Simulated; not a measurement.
# wB97X/STO-3G run of ClF (chlorine monofluoride)

What is the vertical singlet–triplet gap of ClF (chlorine monofluoride) at wB97X/STO-3G? 

Program for the calculation: unnamed code.

38 further runs of the same task are left out: 3 that didn't finish, 35 set aside as unsound or not needed.

**Experimental background.**

These values for the free ClF molecule come from reference works and suit a general check of a calculation better than a fine test.

The equilibrium Cl–F distance is given as $1.63$ Å [4], and a second compilation has $1.6281$ Å [5]. The two agree on rounding, and the equilibrium distance can be set directly beside a computed energy minimum.

For the bond dissociation energy, the compiled values are $61.0$ kcal/mol at 298 K [1], $60.5$ kcal/mol [2] and $60.3$ kcal/mol [3], a span of $0.7$ kcal/mol. A static bond energy computed without spin-orbit coupling lies above the 0 K dissociation energy by roughly 2 kcal/mol, about half of it zero-point energy and half the spin-orbit lowering of the free atoms, while the 298 K enthalpy is itself roughly 1 kcal/mol above the 0 K value.

The formation enthalpies agree less well. At 298 K one compilation gives $-13.5$ kcal/mol [10] and another $-50.3$ kJ/mol [11], or about $-12$ kcal/mol; an old value for 0 K is $-12.12 \pm 0.6$ kcal/mol [9]. The quantity hardly changes between these temperatures, so all three can be compared. Taken with the well-known enthalpies of the free atoms, the 298 K bond energy implies about $-13$ kcal/mol, which favours the more negative figure; the other two are doubtful.

The dipole moment is $0.88$ D [4] or $0.89$ D [6], which tests the magnitude of a computed dipole to about a hundredth of a debye.

The quadrupole coupling constant $eqQ$ of $^{35}$Cl is $-146.0$ MHz [8], and the same magnitude appears unsigned in another compilation [7]. A computed field gradient at chlorine must first be converted with a nuclear quadrupole moment, whose adopted value affects the comparison.

Sources

[1] a printed reference work, on bond dissociation energies of gaseous molecules
[2] a printed reference work, on bond properties of heteronuclear diatomic molecules
[3] a printed reference work, on bond lengths and energies of heteronuclear diatomics
[4] a printed reference work, on bond lengths and dipole moments of small molecules
[5] a printed reference work, on bond force constants and lengths of diatomic molecules
[6] a printed reference work, on preparation and properties of halogen fluorides
[7] a printed reference work, on nuclear quadrupole coupling in diatomic halides
[8] a printed reference work, on nuclear quadrupole coupling constants in molecules
[9] a printed reference work, on enthalpies of formation of small gas molecules
[10] a printed reference work, on thermodynamic properties of gaseous interhalogen compounds
[11] a printed reference work, on standard thermodynamic properties of inorganic substances

This is context; the session makes no direct comparison.

**1. The structure to begin with**

ClF: 2 atoms, total charge 0, spin state singlet. As SMILES, `FCl`. Geometry: relaxed at PBE0-D4/def2-TZVP.

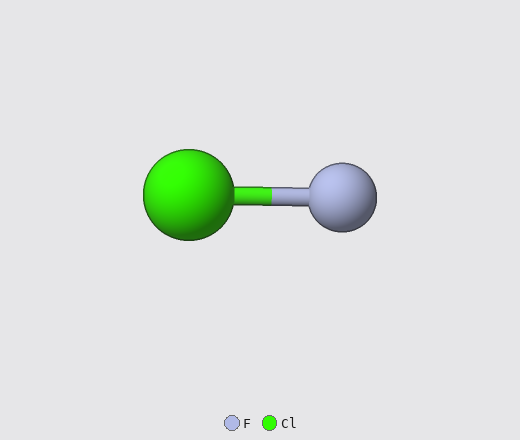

Viewed from a chosen angle; fluorine light blue, chlorine green.

**2. A single-point energy at wB97X/STO-3G**

The input, run.yaml:

```yaml
crystal:
  periodic: [false, false, false]
  atoms:
    - {symbol: F, position_ang: [-0.000000, -0.000000, 0.031290]}
    - {symbol: Cl, position_ang: [0.000000, 0.000000, 1.650960]}
basis:
  gaussian:
    orbitals: STO-3G
hamiltonian:
  xc: {name: wB97X}
accuracy: high
```

The run is started by

```console
$ dft run run.yaml --threads 1 --pin off --max-ram 3480MiB --events-out events.jsonl --progress --plain --runs-dir runs
```

Output:

```text
Warning: RAYON_NUM_THREADS=1 ignored (pool sized by the plan → 1); use --threads N
Functional definition: wB97X
  name "wB97X"
  parameter omega = 0.3/bohr
  parameter cx = 0.157706
  parameter cx1 = 0.726479
  parameter cx2 = 1.04760
  parameter cx3 = -5.70635
  parameter cx4 = 13.2794
  parameter css1 = -4.33879
  parameter css2 = 18.2308
  parameter css3 = -31.7430
  parameter css4 = 17.2901
  parameter cos1 = 2.37031
  parameter cos2 = -11.3995
  parameter cos3 = 6.58405
  parameter cos4 = -3.78132
  exchange = spin_sum(e_x_unif_sr(omega)*poly(b97_u_x, 1 - cx, cx1, cx2, cx3, cx4)) + cx*exact_x_sr(omega)
      + exact_x_lr(omega)
  correlation = spin_sum(e_c_pw_same_spin*poly(b97_u_same, 1, css1, css2, css3, css4))
      + integral(e_c_pw_opposite_spin*poly(b97_u_opposite, 1, cos1, cos2, cos3, cos4))
223 factors; integrals over basis functions are off by at most 3.2e-8 eV
88 factors; integrals over basis functions are off by at most 6.7e-10 eV
mean field evaluation 1: about -15060.8560 eV, gradient 9.3e0 eV
mean field evaluation 2: about -15061.1681 eV, gradient 1.3e0 eV
mean field evaluation 4: about -15061.1756 eV, gradient 2.8e-2 eV
mean field evaluation 8: about -15061.1787 eV, gradient 3.3e-4 eV
mean field -15061.17870393 eV, -553.4881085357 hartree, gradient 1.8e-9 eV, S^2 0.000000; 0 other end points of the search recorded, 0 dependent functions left out
reference -15061.17870323 eV, -553.4881085100 hartree; 13, 13 occupied and 1, 1 virtual orbitals, 223 factors
Total energy: -15061.17870323 eV, -553.4881085100 hartree
```

Wall time 2 s (1 thread of Arm Neoverse V1, shared host); peak memory 0.16 GiB.

**3. The triplet, same level**

The input, in.yaml:

```yaml
crystal:
  periodic: [false, false, false]
  atoms:
    - {symbol: F, position_ang: [-0.000000, -0.000000, 0.031290]}
    - {symbol: Cl, position_ang: [0.000000, 0.000000, 1.650960]}
basis:
  gaussian:
    orbitals: STO-3G
magnetization:
  spin_polarized: true
  initial_magnetization: 2
hamiltonian:
  xc: {name: wB97X}
accuracy: high
```

The run is started by

```console
$ dft run in.yaml --threads 1 --pin off --max-ram 3480MiB --events-out events.jsonl --progress --plain --runs-dir runs
```

Output, cut to the lines that bear on the results:

```text
Warning: RAYON_NUM_THREADS=1 ignored (pool sized by the plan → 1); use --threads N
Functional definition: wB97X
  name "wB97X"
[...]
      + exact_x_lr(omega)
[...]
      + integral(e_c_pw_opposite_spin*poly(b97_u_opposite, 1, cos1, cos2, cos3, cos4))
223 factors; integrals over basis functions are off by at most 3.2e-8 eV
88 factors; integrals over basis functions are off by at most 6.7e-10 eV
[...]
mean field -15057.18738823 eV, -553.3414303894 hartree, gradient 6.4e-9 eV, S^2 2.000000; 0 other end points of the search recorded, 0 dependent functions left out
reference -15057.18738756 eV, -553.3414303646 hartree; 14, 12 occupied and 0, 2 virtual orbitals, 223 factors
Total energy: -15057.18738756 eV, -553.3414303646 hartree
```

Run time: 4.2 s. Hardware: 1 thread of Arm Neoverse V1, shared host; peak memory 0.25 GiB.

**4. Outcome**

Level: wB97X/STO-3G.

| quantity | value |
| --- | --- |
| singlet: total energy | -553.48811 Eh |
| triplet: total energy | -553.34143 Eh |
| triplet: ⟨S²⟩ | 2.000 |
| vertical energy of the triplet above the singlet | 3.991 eV |

In words: At this shape the triplet lies 3.99 eV (385 kJ/mol) above the singlet. In a minimal basis such a difference can be off by several eV, whatever the method.
